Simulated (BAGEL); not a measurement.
# AlCl3 (aluminium trichloride (monomer)) at HF/3-21G (density fitting with cc-pvqz-jkfit)

We compute the energy of AlCl3 (aluminium trichloride (monomer)). 

The results are computed with BAGEL 1.2.2.

2 further runs of the same task are left out: 2 set aside as unsound or not needed.

**Experimental background.**

The AlCl₃ monomer is a planar molecule of D₃h symmetry, in which three equivalent polar Al–Cl bonds surround an aluminium atom that is short of an electron pair and therefore readily forms the chlorine-bridged dimer Al₂Cl₆.

For the length of these bonds, one reference work gives 2.063 Å from gas electron diffraction [5] and another gives 206.8 pm (2.068 Å) [4], a difference of 0.005 Å. The electron-diffraction distance is averaged over thermal vibration and so exceeds the equilibrium distance of a static calculation, by roughly 0.01 Å.

The valence orbitals appear in the gas-phase photoelectron spectrum, for which a reference work lists six bands. The first four, at 12.01, 12.47, 12.73 and 13.33 eV, are assigned to chlorine π orbitals, and the last two, at 14.04 and 15.97 eV, to σ-bonding orbitals [3]. This count matches the symmetry: in D₃h the six chlorine π orbitals form four levels, two of them doubly degenerate, and the three σ-bonding orbitals form two levels, one of them doubly degenerate. The π bands span 1.32 eV, and the two σ bands lie 1.93 eV apart.

The enthalpy of formation of the gaseous monomer from the elements is given in compilations as −584.50 kJ/mol [1] and −583.2 kJ/mol [2], which differ by 1.3 kJ/mol. Both refer to one mole of AlCl₃ units as separate molecules, so the energy released on dimerisation is not included.

Sources

[1] a printed reference work, on thermochemical data of aluminium and boron compounds
[2] a printed reference work, on standard thermodynamic data of inorganic compounds
[3] a printed reference work, on photoelectron spectra of gaseous metal halides and oxides
[4] a printed reference work, on bond lengths and angles of period 3 molecules
[5] a printed reference work, on gas-phase structures of small inorganic molecules

The runs below aren't set against these values.

### Step 1. The structure to begin with

AlCl3: 4 atoms, total charge 0, spin state singlet. SMILES: `Cl[Al](Cl)Cl`. One bond was lengthened or shortened from a relaxed shape.

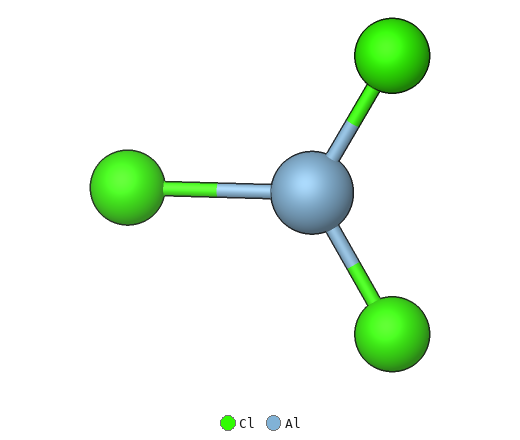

Viewed from a chosen angle; chlorine green, aluminium light blue.

### Step 2. A single-point energy at HF/3-21G (density fitting with cc-pvqz-jkfit)

Input file calc.json:

```json
{ "bagel" : [

{
  "title" : "molecule",
  "basis" : "3-21g",
  "df_basis" : "cc-pvqz-jkfit",
  "angstrom" : true,
  "geometry" : [
    { "atom" : "Cl", "xyz" : [      -1.305289,      -0.124704,       1.985115 ] },
    { "atom" : "Al", "xyz" : [       0.000010,       0.000000,      -0.000020 ] },
    { "atom" : "Cl", "xyz" : [       1.741960,      -1.104030,      -0.163630 ] },
    { "atom" : "Cl", "xyz" : [      -0.606920,       1.212480,      -1.562570 ] }
  ]
},

{
  "title" : "hf"
},

{
  "title" : "print",
  "file" : "orbitals.molden",
  "orbitals" : true
}

]}
```

Launch:

```console
$ BAGEL_NUM_THREADS=1 BAGEL calc.json > calc.out
```

The program printed:

```text
* using 1 threads per process

  ===============================================================
  ===============================================================

  *** Geometry ***

  { "atom" : "Cl", "xyz" : [     -2.466639,     -0.235656,      3.751324 ] },
  { "atom" : "Al", "xyz" : [      0.000019,      0.000000,     -0.000038 ] },
  { "atom" : "Cl", "xyz" : [      3.291827,     -2.086314,     -0.309216 ] },
  { "atom" : "Cl", "xyz" : [     -1.146913,      2.291255,     -2.952829 ] },

  Number of auxiliary basis functions:      592

  Since a DF basis is specified, we compute 2- and 3-index integrals:
    o Being stored without compression. Storage requirement is 0.013 GB

  Number of basis functions:       52
  Number of electrons      :       64

    * METHOD: MOLECULE                             0.27

  *** RHF ***

  === Nuclear Repulsion ===
   284.2324219286

      * DIIS with orbital gradients will be used.

  === RHF iteration (3-21g) ===
      0      -1612.60603958          0.01037739           0.08
      1      -1612.67052838          0.00397304           0.07
      2      -1612.67937579          0.00052089           0.07
      3      -1612.67961872          0.00008798           0.07
      4      -1612.67962678          0.00003317           0.07
      5      -1612.67962782          0.00001138           0.07
      6      -1612.67962800          0.00000141           0.07
      7      -1612.67962801          0.00000025           0.07
      8      -1612.67962801          0.00000007           0.08
      9      -1612.67962801          0.00000003           0.07
     10      -1612.67962801          0.00000001           0.07
    * SCF iteration converged.

    * Permanent dipole moment:
           (   -0.275301,    -0.026290,     0.418694) a.u.

    * METHOD: HF                                   0.93

    * METHOD: PRINT                                0.01

  ===============================================================
```

Run time: 1.7 s. Hardware: 1 thread of AMD EPYC 7R43 (Zen 3), shared host; peak memory 0.099 GiB.

### Step 3. Results

At HF/3-21G (density fitting with cc-pvqz-jkfit):

| quantity | value |
| --- | --- |
| total energy | -1612.67963 Eh |
| dipole moment | 1.28 D |
| HOMO energy | -12.75 eV |
| LUMO energy | 0.26 eV |
| HOMO–LUMO gap | 13.00 eV |
